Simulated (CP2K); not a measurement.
**PBE-D2/def2-TZVPP (lebedev grid 302, ngrids 4, radial grid 75) run of ClF (SMILES FCl)**

What is the vertical ionisation energy of ClF at PBE-D2/def2-TZVPP (lebedev grid 302, ngrids 4, radial grid 75)? 

The results are computed with CP2K 2026.2.

2 further runs of the same task are left out: 2 that didn't finish. Runs told in other sessions of the task aren't counted.

**Experimental background.**

These values for the free ClF molecule come from reference works and suit a general check of a calculation better than a fine test.

The equilibrium Cl–F distance is given as $1.63$ Å [4], and a second compilation has $1.6281$ Å [5]. The two agree on rounding, and the equilibrium distance can be set directly beside a computed energy minimum.

For the bond dissociation energy, the compiled values are $61.0$ kcal/mol at 298 K [1], $60.5$ kcal/mol [2] and $60.3$ kcal/mol [3], a span of $0.7$ kcal/mol. A static bond energy computed without spin-orbit coupling lies above the 0 K dissociation energy by roughly 2 kcal/mol, about half of it zero-point energy and half the spin-orbit lowering of the free atoms, while the 298 K enthalpy is itself roughly 1 kcal/mol above the 0 K value.

The formation enthalpies agree less well. At 298 K one compilation gives $-13.5$ kcal/mol [10] and another $-50.3$ kJ/mol [11], or about $-12$ kcal/mol; an old value for 0 K is $-12.12 \pm 0.6$ kcal/mol [9]. The quantity hardly changes between these temperatures, so all three can be compared. Taken with the well-known enthalpies of the free atoms, the 298 K bond energy implies about $-13$ kcal/mol, which favours the more negative figure; the other two are doubtful.

The dipole moment is $0.88$ D [4] or $0.89$ D [6], which tests the magnitude of a computed dipole to about a hundredth of a debye.

The quadrupole coupling constant $eqQ$ of $^{35}$Cl is $-146.0$ MHz [8], and the same magnitude appears unsigned in another compilation [7]. A computed field gradient at chlorine must first be converted with a nuclear quadrupole moment, whose adopted value affects the comparison.

Sources

[1] a printed reference work, on bond dissociation energies of gaseous molecules
[2] a printed reference work, on bond properties of heteronuclear diatomic molecules
[3] a printed reference work, on bond lengths and energies of heteronuclear diatomics
[4] a printed reference work, on bond lengths and dipole moments of small molecules
[5] a printed reference work, on bond force constants and lengths of diatomic molecules
[6] a printed reference work, on preparation and properties of halogen fluorides
[7] a printed reference work, on nuclear quadrupole coupling in diatomic halides
[8] a printed reference work, on nuclear quadrupole coupling constants in molecules
[9] a printed reference work, on enthalpies of formation of small gas molecules
[10] a printed reference work, on thermodynamic properties of gaseous interhalogen compounds
[11] a printed reference work, on standard thermodynamic properties of inorganic substances

This is context; the session makes no direct comparison.

### 1 The structure to begin with

ClF has 2 atoms, charge 0, and is taken as a singlet. SMILES: `FCl`. The coordinates come from a PBE0-D4/def2-TZVP relaxation.

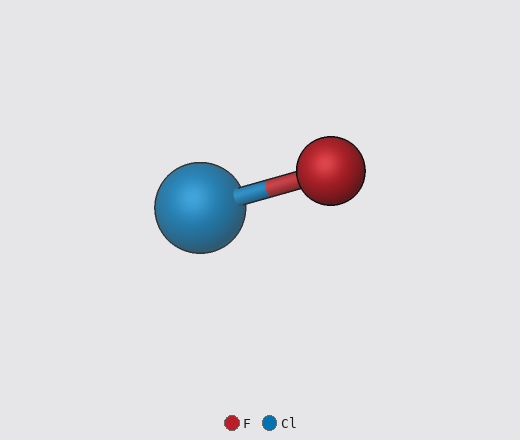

Viewed from a chosen angle; fluorine red, chlorine blue.

### 2 A single-point energy at PBE-D2/def2-TZVPP (lebedev grid 302, ngrids 4, radial grid 75)

job.inp reads:

```
&GLOBAL
  PROJECT job
  RUN_TYPE ENERGY
  PRINT_LEVEL MEDIUM
&END GLOBAL
&FORCE_EVAL
  METHOD QUICKSTEP
  &DFT
    BASIS_SET_FILE_NAME ./def2_tzvpp.basis
    POTENTIAL_FILE_NAME POTENTIAL
    &QS
      METHOD GAPW
      EPS_DEFAULT 1.0E-10
    &END QS
    &MGRID
      CUTOFF 320
      REL_CUTOFF 50
      NGRIDS 4
    &END MGRID
    &POISSON
      PERIODIC NONE
      POISSON_SOLVER MULTIPOLE
    &END POISSON
    &SCF
      SCF_GUESS ATOMIC
      EPS_SCF 5.0E-07
      MAX_SCF 30
      &OT
        MINIMIZER DIIS
        PRECONDITIONER FULL_ALL
      &END OT
      &OUTER_SCF
        EPS_SCF 5.0E-07
        MAX_SCF 10
      &END OUTER_SCF
    &END SCF
    &XC
      &XC_FUNCTIONAL PBE
      &END XC_FUNCTIONAL
      &VDW_POTENTIAL
        POTENTIAL_TYPE PAIR_POTENTIAL
        &PAIR_POTENTIAL
          TYPE DFTD2
          REFERENCE_FUNCTIONAL PBE
          R_CUTOFF 15
        &END PAIR_POTENTIAL
      &END VDW_POTENTIAL
    &END XC
    &PRINT
      &MOMENTS
        PERIODIC F
        REFERENCE COM
        MAX_MOMENT 1
      &END MOMENTS
      &MO_CUBES
        NLUMO 1
        NHOMO -1
        WRITE_CUBE F
      &END MO_CUBES
      &HIRSHFELD OFF
      &END HIRSHFELD
    &END PRINT
  &END DFT
  &SUBSYS
    &CELL
      ABC 7 7 8.6
      PERIODIC NONE
    &END CELL
    &COORD
      SCALED T
      F    0.50000000   0.50000000   0.40583314
      Cl   0.50000000   0.50000000   0.59416686
    &END COORD
    &KIND F
      BASIS_SET def2-TZVPP
      POTENTIAL ALL
      LEBEDEV_GRID 302
      RADIAL_GRID 75
    &END KIND
    &KIND Cl
      BASIS_SET def2-TZVPP
      POTENTIAL ALL
      LEBEDEV_GRID 302
      RADIAL_GRID 75
    &END KIND
  &END SUBSYS
&END FORCE_EVAL
```

The run is started by

```sh
$ OMP_NUM_THREADS=1 cp2k.psmp -i job.inp > job.out 2>&1
```

What it wrote:

```text
CP2K| version string:                                       CP2K version 2026.2
[...]
 GLOBAL| Method name                                                        CP2K
[...]
 GLOBAL| Run type                                                         ENERGY
[...]
 DFT| Spin restricted Kohn-Sham (RKS) calculation                            RKS
 DFT| Multiplicity                                                             1
[...]
 DFT| Charge                                                                   0
[...]
 FUNCTIONAL| PBE:
[...]
 QS| Method:                                                                GAPW
[...]
 QS| Density cutoff [a.u.]:                                                160.0
[...]
 QS| Relative density cutoff [a.u.]:                                        25.0
[...]
                             - Atoms:                                          2
[...]
                             - Spherical basis functions:                     73
[...]
 Number of electrons:                                                         26
[...]
     1 OT DIIS     0.15E+00    0.6     0.35107519      -552.6044033675 -5.53E+02
[...]
    30 OT DIIS     0.15E+00    0.6     0.00000050      -559.7414762004 -9.30E-11
  *** SCF run converged in    30 steps ***
[...]
  Overlap energy of the core charge distribution:               0.00000000223007
  Self energy of the core charge distribution:               -303.40581608150745
  Core Hamiltonian energy:                                   -270.34046986970458
  Hartree energy:                                              45.38789721800628
  Exchange-correlation energy:                                 -8.86399517116036
  Dispersion energy:                                           -0.00000408695976
[...]
                     Mulliken Population Analysis
 #  Atom  Element  Kind  Atomic population                           Net charge
       1     F        1          9.140784                             -0.140784
       2     Cl       2         16.859216                              0.140784
 # Total charge                             26.000000                  0.000000
[...]
  Dipole moment [Debye]
    X= -0.7730471E-05 Y=  0.6303300E-05 Z=  0.7965779E+00  Total=      0.7965779
[...]
 HOMO - LUMO gap [eV] :    3.491863
 ENERGY| Total FORCE_EVAL ( QS ) energy [hartree]           -559.741476200422653
[...]
```

Run time: 19 s. Hardware: 1 thread of Arm Neoverse V1, shared host; peak memory 0.35 GiB.

### 3 The doublet cation

job.inp reads:

```
&GLOBAL
 PROJECT_NAME job
 RUN_TYPE ENERGY
 PRINT_LEVEL MEDIUM
&END GLOBAL

&FORCE_EVAL
 METHOD Quickstep
 &DFT
  BASIS_SET_FILE_NAME ./def2_tzvpp.basis
  POTENTIAL_FILE_NAME POTENTIAL
  CHARGE 1
  MULTIPLICITY 2
  UNRESTRICTED_KOHN_SHAM T
  ! Quickstep
  &QS
   METHOD GAPW
   EPS_DEFAULT 1.0E-10
  &END QS
  ! real-space grids
  &MGRID
   CUTOFF 320
   REL_CUTOFF 50
   NGRIDS 4
  &END MGRID
  &POISSON
   PERIODIC NONE
   POISSON_SOLVER MULTIPOLE
  &END POISSON
  ! self-consistent field
  &SCF
   SCF_GUESS ATOMIC
   EPS_SCF 1.0E-05
   MAX_SCF 40
   &OT
    MINIMIZER DIIS
    PRECONDITIONER FULL_ALL
   &END OT
   &OUTER_SCF
    EPS_SCF 1.0E-05
    MAX_SCF 2
   &END OUTER_SCF
  &END SCF
  ! functional
  &XC
   &XC_FUNCTIONAL PBE
   &END XC_FUNCTIONAL
   &VDW_POTENTIAL
    POTENTIAL_TYPE PAIR_POTENTIAL
    &PAIR_POTENTIAL
     TYPE DFTD2
     REFERENCE_FUNCTIONAL PBE
     R_CUTOFF 15
    &END PAIR_POTENTIAL
   &END VDW_POTENTIAL
  &END XC
  ! extra output
  &PRINT
   &MOMENTS
    PERIODIC F
    REFERENCE COM
    MAX_MOMENT 1
   &END MOMENTS
   &MO_CUBES
    NLUMO 2
    NHOMO -1
    WRITE_CUBE F
   &END MO_CUBES
   &HIRSHFELD OFF
   &END HIRSHFELD
  &END PRINT
 &END DFT
 &SUBSYS
  &CELL
   ABC 7 7 8.6
   PERIODIC NONE
  &END CELL
  &COORD
   SCALED T
   F    0.50000000   0.50000000   0.40583314
   Cl   0.50000000   0.50000000   0.59416686
  &END COORD
  &KIND F
   BASIS_SET def2-TZVPP
   POTENTIAL ALL
   LEBEDEV_GRID 302
   RADIAL_GRID 75
  &END KIND
  &KIND Cl
   BASIS_SET def2-TZVPP
   POTENTIAL ALL
   LEBEDEV_GRID 302
   RADIAL_GRID 75
  &END KIND
 &END SUBSYS
&END FORCE_EVAL
```

The run is started by

```sh
$ OMP_NUM_THREADS=1 cp2k.psmp -i job.inp > job.out 2>&1
```

What it wrote:

```text
CP2K| version string:                                       CP2K version 2026.2
[...]
 GLOBAL| Method name                                                        CP2K
[...]
 GLOBAL| Run type                                                         ENERGY
[...]
 DFT| Spin unrestricted (spin-polarized) Kohn-Sham calculation               UKS
 DFT| Multiplicity                                                             2
[...]
 DFT| Charge                                                                   1
[...]
 FUNCTIONAL| PBE:
[...]
 QS| Method:                                                                GAPW
[...]
 QS| Density cutoff [a.u.]:                                                160.0
[...]
 QS| Relative density cutoff [a.u.]:                                        25.0
[...]
                             - Atoms:                                          2
[...]
                             - Spherical basis functions:                     73
[...]
 Number of electrons:                                                         13
[...]
     1 OT DIIS     0.15E+00    1.0     0.20100573      -547.6605442764 -5.48E+02
[...]
     8 OT DIIS     0.15E+00    1.0     0.00000532      -559.2880700821 -3.25E-08
  *** SCF run converged in     8 steps ***
[...]
  Overlap energy of the core charge distribution:               0.00000000223007
  Self energy of the core charge distribution:               -303.40581608150745
  Core Hamiltonian energy:                                   -270.87819271903879
  Hartree energy:                                              46.02848922466271
  Exchange-correlation energy:                                 -8.50503999369380
  Dispersion energy:                                           -0.00000408695976
[...]
                     Mulliken Population Analysis
 #  Atom  Element  Kind  Atomic population (alpha,beta) Net charge  Spin moment
       1     F        1         4.547136     4.300527     0.152337     0.246609
       2     Cl       2         8.452864     7.699473     0.847663     0.753391
 # Total charge and spin       13.000000    12.000000     1.000000     1.000000
[...]
  Dipole moment [Debye]
    X=  0.2181497E-04 Y= -0.1761544E-04 Z=  0.1685849E+01  Total=      1.6858491
[...]
 WARNING : did not converge in ot_eigensolver
 number of iterations          299  exceeded maximum
 current gradient / target gradient   1.0223395001698737E-004  /    1.0000000000000001E-005
[...]
 HOMO - LUMO gap [eV] :    0.218390
 ENERGY| Total FORCE_EVAL ( QS ) energy [hartree]           -559.288070082069908
[...]
```

It took 53 s on 1 thread of Arm Neoverse V1, shared host; peak memory 0.42 GiB.

### 4 Summary of results

At PBE-D2/def2-TZVPP (lebedev grid 302, ngrids 4, radial grid 75):

| quantity | value |
| --- | --- |
| singlet ClF: total energy | -559.74148 Eh |
| singlet ClF: dipole moment | 0.80 D |
| singlet ClF: HOMO energy | -7.68 eV |
| singlet ClF: LUMO energy | -4.19 eV |
| singlet ClF: HOMO–LUMO gap | 3.49 eV |
| singlet ClF: dispersion energy | -0.01 kJ/mol |
| doublet cation: total energy | -559.28807 Eh |
| doublet cation: HOMO energy (highest over α and β) | -17.23 eV |
| doublet cation: LUMO energy (lowest over α and β) | -17.01 eV |
| doublet cation: dispersion energy | -0.01 kJ/mol |
| doublet cation: ⟨S²⟩ | 0.752 |
| vertical ionisation energy (to the doublet cation) | 12.338 eV |

Removing an electron at fixed nuclei costs 12.34 eV (1190 kJ/mol). The negative HOMO energy of the first species, 7.68 eV, lies 4.66 eV below that difference.
